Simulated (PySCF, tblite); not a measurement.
# GeCl₂: changes of charge

Aim: compute the changes of charge of GeCl₂ (`[Cl][Ge][Cl]`).

Programs: tblite 0.8.0 and PySCF 2.14.0, with routines of our own; each step states its level. All values are computed. Atoms count from 0.

**Experimental background.**

The values below come from reference works and concern the single bent molecule, in the gas except where a matrix is named.

Gas electron diffraction gives a Ge–Cl bond length of 2.183 Å and a Cl–Ge–Cl angle of 100.3° [2]. Both are thermal averages. Vibrational averaging makes the diffraction distance longer than the equilibrium distance r_e, by roughly 0.01 Å here, so it does not allow a direct test of r_e at the level of thousandths of an ångström.

For the ¹A₁ ground state in the gas, the symmetric stretch ν₁ is 391 cm⁻¹ and the bend ν₂ is 159 cm⁻¹ [3]. Raman spectra of the molecule isolated in solid N₂ at 5 K give ν₁ = 390 cm⁻¹ and ν₃ = 362 cm⁻¹ [4]. The ν₃ value thus belongs to a molecule perturbed by its host and is a looser guide to the free one.

The origin T₀₀ of the transition from ¹A₁ to the triplet ³B₁ lies at 22315.0 cm⁻¹ [3]. It connects vibrational ground levels, so its counterpart is an adiabatic singlet–triplet separation with zero-point energies included, not a vertical excitation.

The enthalpy of formation of the gas from the elements at 298 K is −171 ± 5 kJ/mol [1], which allows a check on energies only to within that margin.

Sources

[1] a printed reference work, on enthalpies of formation of free radicals
[2] a printed reference work, on gas-phase molecular structures, bond lengths and angles
[3] a printed reference work, on spectroscopy of triatomic heavy carbene analogs
[4] a printed reference work, on Raman vibrational frequencies of matrix-isolated small molecules

This is context; the session makes no direct comparison.

### 1 The system as given

3 atoms, charge 0, multiplicity 1; geometry from: start built from the parent or by distance geometry.

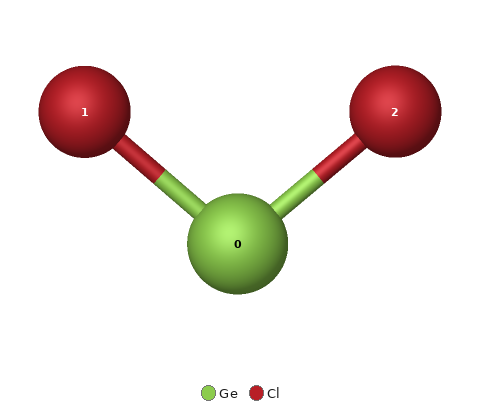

The starting geometry (germanium green, chlorine red).

### 2 Relaxing the molecule with GFN2-xTB

What the job is given:

```
{"job": {"kind": "relax", "xc": "GFN2-xTB", "basis": "xTB"}, "charge": 0, "multiplicity": 1}
Ge     0.021100    -0.013200    -0.936500
Cl     1.637100    -0.010200     0.451700
Cl    -1.635300     0.018300     0.459600
```

Launch:

```bash
OMP_NUM_THREADS=1 python redox_run.py task.json out
```

This one command runs all jobs of the session in turn.

What it wrote:

```text
step      E/eV     max force
  0    -303.89561    0.336
  1    -303.89817    0.232
  2    -303.90052    0.040
  3    -303.90057    0.035
  4    -303.90066    0.029
  5    -303.90072    0.031
  6    -303.90078    0.034
  7    -303.90082    0.027
  8    -303.90085    0.014
  9    -303.90086    0.005
```

Along the way:

| step | energy from step 0 (eV) | largest force (eV/Å) |
| --- | --- | --- |
| 0 | 0.0000 | 0.3364 |
| 1 | -0.0026 | 0.2323 |
| 2 | -0.0049 | 0.0400 |
| 3 | -0.0050 | 0.0349 |
| 4 | -0.0051 | 0.0288 |
| 5 | -0.0051 | 0.0308 |
| 6 | -0.0052 | 0.0335 |
| 7 | -0.0052 | 0.0266 |
| 8 | -0.0052 | 0.0143 |
| 9 | -0.0053 | 0.0051 |

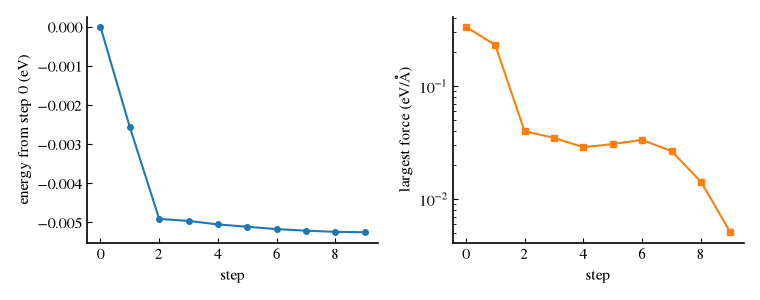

Energy and force, step by step.

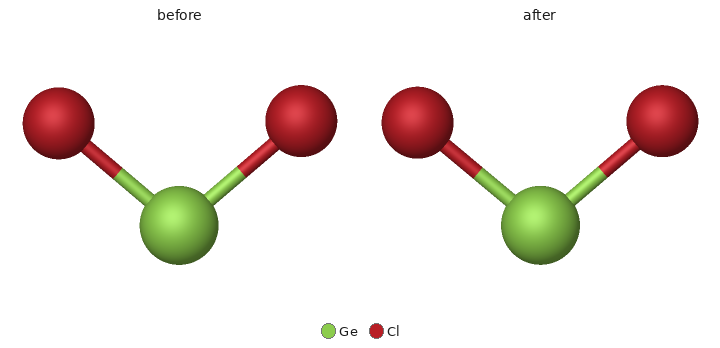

The geometry before (left) and after (right).

Close pairs (by a distance rule), those that changed most:

| bond | before (Å) | after (Å) | change (Å) |
| --- | --- | --- | --- |
| Ge0–Cl1 | 2.130 | 2.161 | +0.031 |
| Ge0–Cl2 | 2.167 | 2.162 | -0.005 |

The final coordinates are the input of the step that follows.

### 3 Vibrational analysis with GFN2-xTB

What the job is given:

```
{"job": {"kind": "ir", "xc": "GFN2-xTB", "basis": "xTB"}, "charge": 0, "multiplicity": 1}
Ge     0.008461    -0.013140    -0.938263
Cl     1.658215    -0.010271     0.458058
Cl    -1.643714     0.018335     0.455099
```

What it wrote:

```text
mode    cm-1     km/mol
  1     148.5      3.24
  2     321.9     88.48
  3     366.1     46.51
ZPE 5.003  H(298)-E 18.551  G(298)-E -70.104 kJ/mol  S 297.35 J/(mol K)
```

Which atoms move in the most intense modes:

| cm⁻¹ | km/mol | atoms |
| --- | --- | --- |
| 148 | 3.2 | Cl1 41 %, Cl2 41 %, Ge0 18 % |
| 322 | 88.5 | Ge0 36 %, Cl2 32 %, Cl1 32 % |
| 366 | 46.5 | Cl1 35 %, Cl2 34 %, Ge0 31 % |

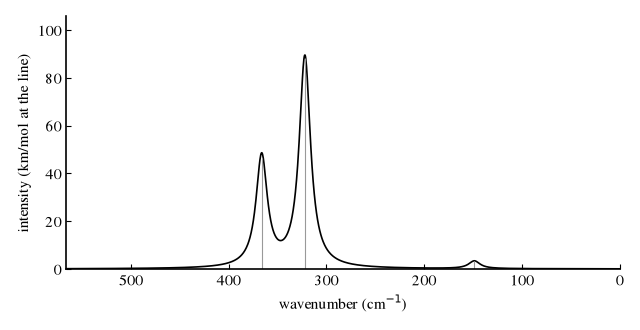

The infrared spectrum from these modes, unscaled. Lines are broadened to a width of 14 cm⁻¹ (Lorentzian).

### 4 Relaxing the molecule at PBE0-D3(BJ)/def2-SVP

What the job is given:

```
{"job": {"xc": "PBE0", "basis": "def2-SVP", "d3": "d3bj", "grid": 1, "kind": "geom"}, "charge": 0, "multiplicity": 1}
Ge     0.008461    -0.013140    -0.938263
Cl     1.658215    -0.010271     0.458058
Cl    -1.643714     0.018335     0.455099
```

What it wrote:

```text
step   0  E = -2996.37723677  max force = 0.011758
step   1  E = -2996.37772023  max force = 0.003765
step   2  E = -2996.37775977  max force = 0.000243
step   3  E = -2996.37775842  max force = 0.000012
optimisation converged
```

Run time: 5.7 s. Hardware: 1 thread of Arm Neoverse V2, shared host.

Along the way:

| step | energy from step 0 (eV) | largest force component (eV/Å) |
| --- | --- | --- |
| 0 | 0.0000 | 0.6046 |
| 1 | -0.0132 | 0.1936 |
| 2 | -0.0142 | 0.0125 |
| 3 | -0.0142 | 0.0006 |

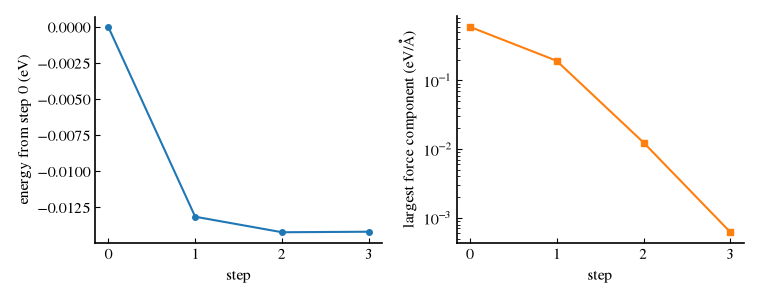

Energy and largest force along the relaxation.

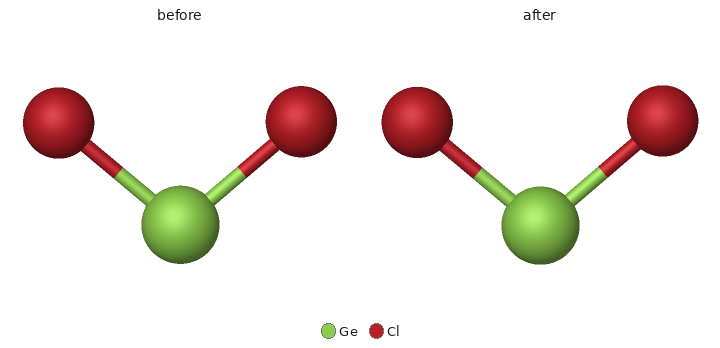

Before and after, at one scale.

Distances of close pairs at the start and the end, largest changes first:

| bond | before (Å) | after (Å) | change (Å) |
| --- | --- | --- | --- |
| Ge0–Cl1 | 2.161 | 2.190 | +0.028 |
| Ge0–Cl2 | 2.162 | 2.190 | +0.028 |

The next job starts from the end point, and lists it.

| at the end point | value |
| --- | --- |
| point group (found at 0.08 Å tolerance) | C2v |
| rotational constants (GHz, main isotopes) | 7.017, 2.589, 1.891 |
| dipole moment (D) | 1.97 |

### 5 Single point (GeCl₂): B3LYP-D3(BJ)/ma-def2-SVP

Geometry: PBE0-D3(BJ)/def2-SVP.

What the job is given:

```
{"job": {"kind": "sp", "xc": "B3LYP", "basis": "ma-def2-SVP", "d3": "d3bj", "grid": 2}, "charge": 0, "multiplicity": 1}
Ge     0.007794    -0.004451    -0.951640
Cl     1.677838    -0.000782     0.464562
Cl    -1.663200     0.000108     0.463497
```

What it wrote:

```text
coarse grid: 20048 points
cycle   1  E = -2996.9574174811  dE = -5.030e-01  |g| = 5.496e-01  |ddm| = 1.847e+00
cycle   2  E = -2996.7733135914  dE =  1.841e-01  |g| = 9.959e-01  |ddm| = 1.925e+00
cycle   3  E = -2997.0317655163  dE = -2.585e-01  |g| = 5.868e-02  |ddm| = 1.223e+00
cycle   4  E = -2997.0323931208  dE = -6.276e-04  |g| = 2.727e-02  |ddm| = 1.060e-01
cycle   5  E = -2997.0326003559  dE = -2.072e-04  |g| = 1.959e-03  |ddm| = 2.925e-02
cycle   6  E = -2997.0326019976  dE = -1.642e-06  |g| = 4.064e-04  |ddm| = 5.598e-03
final grid: 36536 points
cycle   7  E = -2997.0325559362  dE = -3.060e-08  |g| = 3.982e-04  |ddm| = 1.333e-03
cycle   8  E = -2997.0325559135  dE =  2.274e-08  |g| = 5.098e-04  |ddm| = 1.256e-03
cycle   9  E = -2997.0325559760  dE = -6.253e-08  |g| = 7.310e-05  |ddm| = 7.443e-04
cycle  10  E = -2997.0325559774  dE = -1.413e-09  |g| = 5.783e-06  |ddm| = 8.985e-05
converged SCF energy = -2997.0325559774
```

It took 1.3 s on 1 thread of Arm Neoverse V2, shared host.

### 6 Single point (GeCl2+ (doublet)): B3LYP-D3(BJ)/ma-def2-SVP

Geometry: PBE0-D3(BJ)/def2-SVP, that of another charge or spin state.

What the job is given:

```
{"job": {"kind": "sp", "xc": "B3LYP", "basis": "ma-def2-SVP", "d3": "d3bj", "grid": 2}, "charge": 1, "multiplicity": 2}
Ge     0.007794    -0.004451    -0.951640
Cl     1.677838    -0.000782     0.464562
Cl    -1.663200     0.000108     0.463497
```

What it wrote:

```text
final grid: 36536 points
cycle   1  E = -2996.6465522970  dE =  2.087e-10  |g| = 4.641e-05  |ddm| = 1.202e-04
converged SCF energy = -2996.6465522970
```

Wall time 8.2 s (1 thread of Arm Neoverse V2, shared host).

### 7 Relaxing the molecule with GFN2-xTB

This step treats GeCl2+ (doublet), labelled `[Cl][Ge]=[Cl+]` (the label fixes atoms and charge, not where charge and spin sit).

What the job is given:

```
{"job": {"kind": "relax", "xc": "GFN2-xTB", "basis": "xTB"}, "charge": 1, "multiplicity": 2}
Ge     0.024000    -0.010600    -0.956900
Cl     1.667100     0.007900     0.441500
Cl    -1.645800    -0.007500     0.466700
```

What it wrote:

```text
step      E/eV     max force
  0    -289.21894    1.344
  1    -289.25530    1.162
  2    -289.32775    1.118
  3    -289.35190    0.579
  4    -289.36555    0.476
  5    -289.43337    0.292
  6    -289.44315    0.176
  7    -289.44540    0.054
  8    -289.44557    0.019
  9    -289.44558    0.011
 10    -289.44558    0.005
```

Relaxation path:

| step | energy from step 0 (eV) | largest force (eV/Å) |
| --- | --- | --- |
| 0 | 0.0000 | 1.3436 |
| 1 | -0.0364 | 1.1621 |
| 2 | -0.1088 | 1.1179 |
| 3 | -0.1330 | 0.5793 |
| 4 | -0.1466 | 0.4763 |
| 5 | -0.2144 | 0.2919 |
| 6 | -0.2242 | 0.1760 |
| 7 | -0.2265 | 0.0541 |
| 8 | -0.2266 | 0.0193 |
| 9 | -0.2266 | 0.0110 |
| 10 | -0.2266 | 0.0051 |

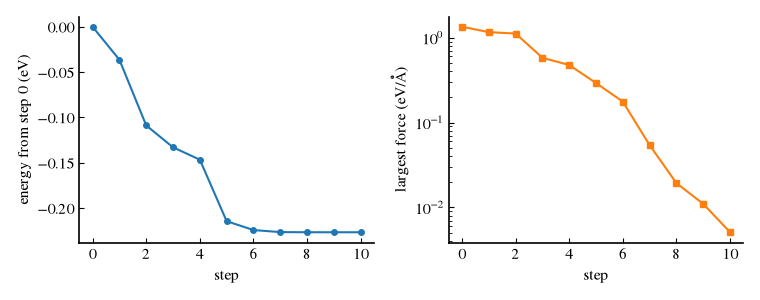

Energy and force, step by step.

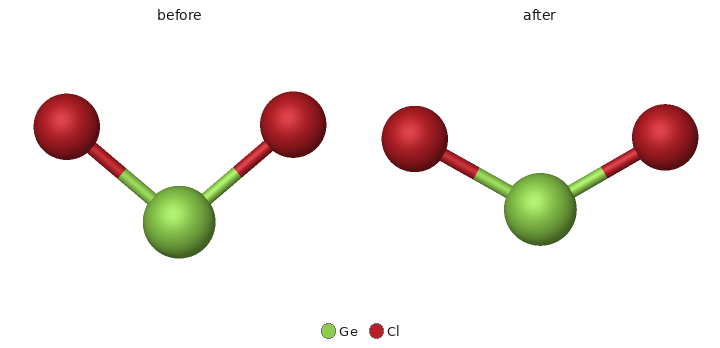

Before and after, at one scale.

Close pairs (by a distance rule), those that changed most:

| bond | before (Å) | after (Å) | change (Å) |
| --- | --- | --- | --- |
| Ge0–Cl2 | 2.194 | 2.107 | -0.087 |
| Ge0–Cl1 | 2.158 | 2.108 | -0.050 |

The final coordinates are the input of the step that follows.

[end of part 1 of 2]
